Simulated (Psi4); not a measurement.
# SiH4 (silane): HSE06/cc-pVTZ

Aim: the energy change on altering one bond length of SiH4 (silane) at HSE06/cc-pVTZ, from 2 runs. 

The results are computed with Psi4 1.11.

3 further runs of the same task are left out: 3 that didn't finish.

**What is known from experiment.**

All values here are for the gas-phase molecule and come from reference works, so they suit general comparison rather than fine tests. The Si–H bond length is given as 1.480 ± 0.005 Å [3], with 1.479 Å [1] and 1.481 Å [2] beside it.

The vibrational fundamentals include the symmetric stretch ν₁ (a₁) at 2187.0 cm⁻¹, the antisymmetric stretch ν₃ (t₂) at 2190.6 cm⁻¹ and the bend ν₄ (t₂) at 914.2 cm⁻¹ [7]. Anharmonicity puts the observed stretches roughly 80 cm⁻¹ below harmonic frequencies, far more than the gap between the two.

The standard enthalpy of formation of the gas is 34.3 kJ/mol [4]; another compilation gives 8.2 kcal/mol at 298.15 K [6], which is the same value within rounding. Relative to a static reaction energy from solid silicon and H₂, zero-point motion raises the enthalpy by about 20 kJ/mol, and thermal terms at room temperature lower it by about 10 kJ/mol.

The first ionisation energy is 11.00 ± 0.02 eV [10]. This corresponds to the adiabatic threshold; vertical ionisation lies more than 1 eV higher, because the cation distorts strongly from the tetrahedral shape.

For the Si 2p core level, Rydberg series limits in soft X-ray absorption lie at 107.2 eV (2p₃/₂) and 107.8 eV (2p₁/₂) [9]. The difference of 0.6 eV is the spin-orbit splitting. Photoelectron spectroscopy gives a Si 2p binding energy of 107.1 eV [12], slightly below both limits.

Gas-kinetic measurements give Arrhenius activation energies for hydrogen abstraction. For attack by CF₃ they are 4.9 kcal/mol with SiH₄ and 6.0 kcal/mol with SiD₄; for CH₃ they are 6.9 and 8.2 kcal/mol [8]. Deuteration thus raises the activation energy by 1.1 and 1.3 kcal/mol, in the direction expected from the lower zero-point energy of the Si–D bond. These are fitted rate parameters, not classical barrier heights.

The remaining values are less secure. The bend ν₂ (e) is listed at 974.6 cm⁻¹ [7], a little above the usual value of about 970 cm⁻¹. Stretching frequencies of 2180 cm⁻¹ (symmetric) and 2183 cm⁻¹ (antisymmetric) [1] are old and several cm⁻¹ too low. A formation enthalpy of 30.54 kJ/mol [5] is likewise an older figure, below the now usual 34 kJ/mol. The average dipole polarizability of 5.44 × 10⁻²⁴ cm³ [11] is unusually high, the usual value being about 4.8 × 10⁻²⁴ cm³.

Sources

[1] a printed reference work, on XH stretching frequencies of simple hydrides
[2] a printed reference work, on equilibrium geometries of small hydride molecules
[3] a printed reference work, on bond lengths and angles of inorganic molecules
[4] a printed reference work, on standard thermodynamic data of inorganic substances
[5] a printed reference work, on standard thermochemical data of inorganic and organic substances
[6] a printed reference work, on standard thermochemical properties of inorganic compounds
[7] a printed reference work, on vibrational frequencies of small polyatomic molecules
[8] a printed reference work, on gas-phase hydrogen abstraction by radicals from silanes
[9] a printed reference work, on synchrotron absorption and photoionization spectroscopy of molecules
[10] a printed reference work, on ionisation energies of gas-phase atoms and small molecules
[11] a printed reference work, on average electric dipole polarizabilities of molecules
[12] a printed reference work, on core-level binding energies from photoelectron spectroscopy

The runs below aren't set against these values.

### 1 The system as given

SiH4: 5 atoms, total charge 0, spin state singlet. As SMILES, `[SiH4]`. Geometry: relaxed at PBE0-D4/def2-TZVP.

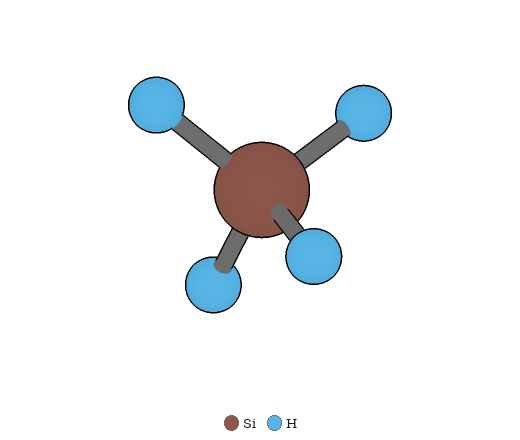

The structure, seen from a chosen angle (silicon brown, hydrogen blue).

### 2 A single-point energy at HSE06/cc-pVTZ

calc.py

```python
import psi4

psi4.set_memory('1600 MB')
psi4.set_num_threads(1)
psi4.core.set_output_file('run.log', False)

mol = psi4.geometry("""
Si     0.00000000     0.00000000    -0.00018897
H      1.82849900    -1.30088746     1.68355700
H     -2.51522547     0.08484870     1.23966034
H     -0.19861022    -1.39896425    -2.42376273
H      0.88533669     2.61500301    -0.49926564
units au
symmetry c1
no_reorient
no_com
""")

options = {'basis': 'cc-pVTZ', 'reference': 'rks', 'puream': True, 'e_convergence': 1e-09, 'd_convergence': 1e-08, 'scf_type': 'pk', 'dft_radial_points': 99, 'dft_spherical_points': 590}
psi4.set_options(options)

e_tot, wfn = psi4.energy('HSE06', molecule=mol, return_wfn=True)
print(f'HSE06 energy: {e_tot:.10f} Eh')
```

Command:

```sh
$ python calc.py
```

run.log, cut to the lines that bear on the results:

```text
[...]
  Running in c1 symmetry.
[...]
  Nuclear repulsion =   21.270588284971325
[...]
  Multiplicity = 1
[...]
  Nalpha       = 9
  Nbeta        = 9
[...]
    Number of basis functions: 90
[...]
   @RKS iter   1:  -291.73151001609170   -3.14506e-01   3.19955e-03 ADIIS/DIIS
[...]
   @RKS iter   7:  -291.77396640946802   -1.12777e-10   5.26059e-09 DIIS
[...]
    Orbital Energies [Eh]
    ---------------------
    Doubly Occupied:
       1A    -66.251032     2A     -5.313098     3A     -3.646583
       4A     -3.646582     5A     -3.646582     6A     -0.547242
       7A     -0.347562     8A     -0.347543     9A     -0.347527
[...]
  @RKS Final Energy:  -291.77396640946802
   => Energetics <=
    Nuclear Repulsion Energy =             21.2705882849713248
    One-Electron Energy =                -445.6866870090876773
    Two-Electron Energy =                 149.7322758933123907
    DFT Exchange-Correlation Energy =     -17.0901435786640690
    Empirical Dispersion Energy =           0.0000000000000000
    VV10 Nonlocal Energy =                  0.0000000000000000
    Total Energy =                       -291.7739664094680165
[...]
 Multipole Moments:
 ------------------------------------------------------------------------------------
     Multipole            Electronic (a.u.)      Nuclear  (a.u.)        Total (a.u.)
 ------------------------------------------------------------------------------------
 L = 1.  Multiply by 2.5417464519 to convert [e a0] to [Debye]
 Dipole X            :         -0.0000011            0.0000000           -0.0000011
 Dipole Y            :         -0.0000072            0.0000000           -0.0000072
 Dipole Z            :          0.0022606           -0.0024566           -0.0001960
 Magnitude           :                                                    0.0001962
[...]
```

On the terminal:

```text
HSE06 energy: -291.7739664095 Eh
```

It took 27 s on 1 thread of Intel Xeon Platinum 8223CL at 3.00GHz (Skylake/Cascade Lake), shared host; peak memory 0.95 GiB.

### 3 The distorted shape, same level

calc.in

```
memory 1600 mb

molecule system {
  Si    -0.70824290    -2.09192493     0.39905725
  H      1.12025610    -3.39281239     2.08280322
  H     -3.22346837    -2.00707623     1.63890656
  H     -0.90685311    -3.49088918    -2.02451651
  H      0.88533669     2.61500301    -0.49926564
  units bohr
  symmetry c1
  no_reorient
  no_com
}

set {
  basis                cc-pVTZ
  reference            rks
  puream               true
  e_convergence        1e-09
  d_convergence        1e-08
  scf_type             pk
  dft_radial_points    99
  dft_spherical_points 590
}

energy_value, wavefunction = energy("hse06", return_wfn=True)
print_variables()
```

Command:

```sh
$ psi4 -n 1 calc.in calc.out
```

calc.out, cut to the lines that bear on the results:

```text
[...]
  Running in c1 symmetry.
[...]
  Nuclear repulsion =   18.856460818009932
[...]
  Multiplicity = 1
[...]
  Nalpha       = 9
  Nbeta        = 9
[...]
    Number of basis functions: 90
[...]
   @RKS iter   1:  -291.57891552533988   -3.25500e-01   3.53380e-03 DIIS/ADIIS
[...]
   @RKS iter   9:  -291.65280706911534   -2.74554e-11   6.66662e-09 DIIS
[...]
    Orbital Energies [Eh]
    ---------------------
    Doubly Occupied:
       1A    -66.306260     2A     -5.361907     3A     -3.697850
       4A     -3.694306     5A     -3.694305     6A     -0.551691
       7A     -0.369329     8A     -0.369297     9A     -0.253816
[...]
  @RKS Final Energy:  -291.65280706911534
   => Energetics <=
    Nuclear Repulsion Energy =             18.8564608180099320
    One-Electron Energy =                -440.2886858713084735
    Two-Electron Energy =                 146.7510987322834239
    DFT Exchange-Correlation Energy =     -16.9716807481002014
    Empirical Dispersion Energy =           0.0000000000000000
    VV10 Nonlocal Energy =                  0.0000000000000000
    Total Energy =                       -291.6528070691153403
[...]
 Multipole Moments:
 ------------------------------------------------------------------------------------
     Multipole            Electronic (a.u.)      Nuclear  (a.u.)        Total (a.u.)
 ------------------------------------------------------------------------------------
 L = 1.  Multiply by 2.5417464519 to convert [e a0] to [Debye]
 Dipole X            :         11.8203908          -12.0401293           -0.2197385
 Dipole Y            :         34.9136624          -35.5627238           -0.6490615
 Dipole Z            :         -6.6609962            6.7847291            0.1237329
 Magnitude           :                                                    0.6963301
[...]
```

Wall time 29 s (1 thread of Intel Xeon Platinum 8223CL at 3.00GHz (Skylake/Cascade Lake), shared host); peak memory 1.2 GiB.

### 4 What came out

Level: HSE06/cc-pVTZ.

| quantity | value |
| --- | --- |
| first shape: total energy | -291.77397 Eh |
| first shape: dipole moment | 0.00 D |
| first shape: HOMO energy | -9.46 eV |
| first shape: LUMO energy | 0.79 eV |
| first shape: HOMO–LUMO gap | 10.25 eV |
| distorted shape: total energy | -291.65281 Eh |
| distorted shape: dipole moment | 1.77 D |
| distorted shape: HOMO energy | -6.91 eV |
| distorted shape: LUMO energy | -3.23 eV |
| distorted shape: HOMO–LUMO gap | 3.68 eV |
| energy change with the Si1–H5 bond stretched from 1.485 to 2.672 Å | 3.297 eV |

One bond (distorted shape) is far stretched, which a spin-restricted single reference describes badly; a broken-symmetry solution may lie lower. With the Si1–H5 bond stretched from 1.485 to 2.672 Å the energy rises by 3.30 eV (318 kJ/mol). The first shape isn't relaxed at this level, so the change isn't measured from a minimum. A restricted reference can't describe the breaking bond well at this length.
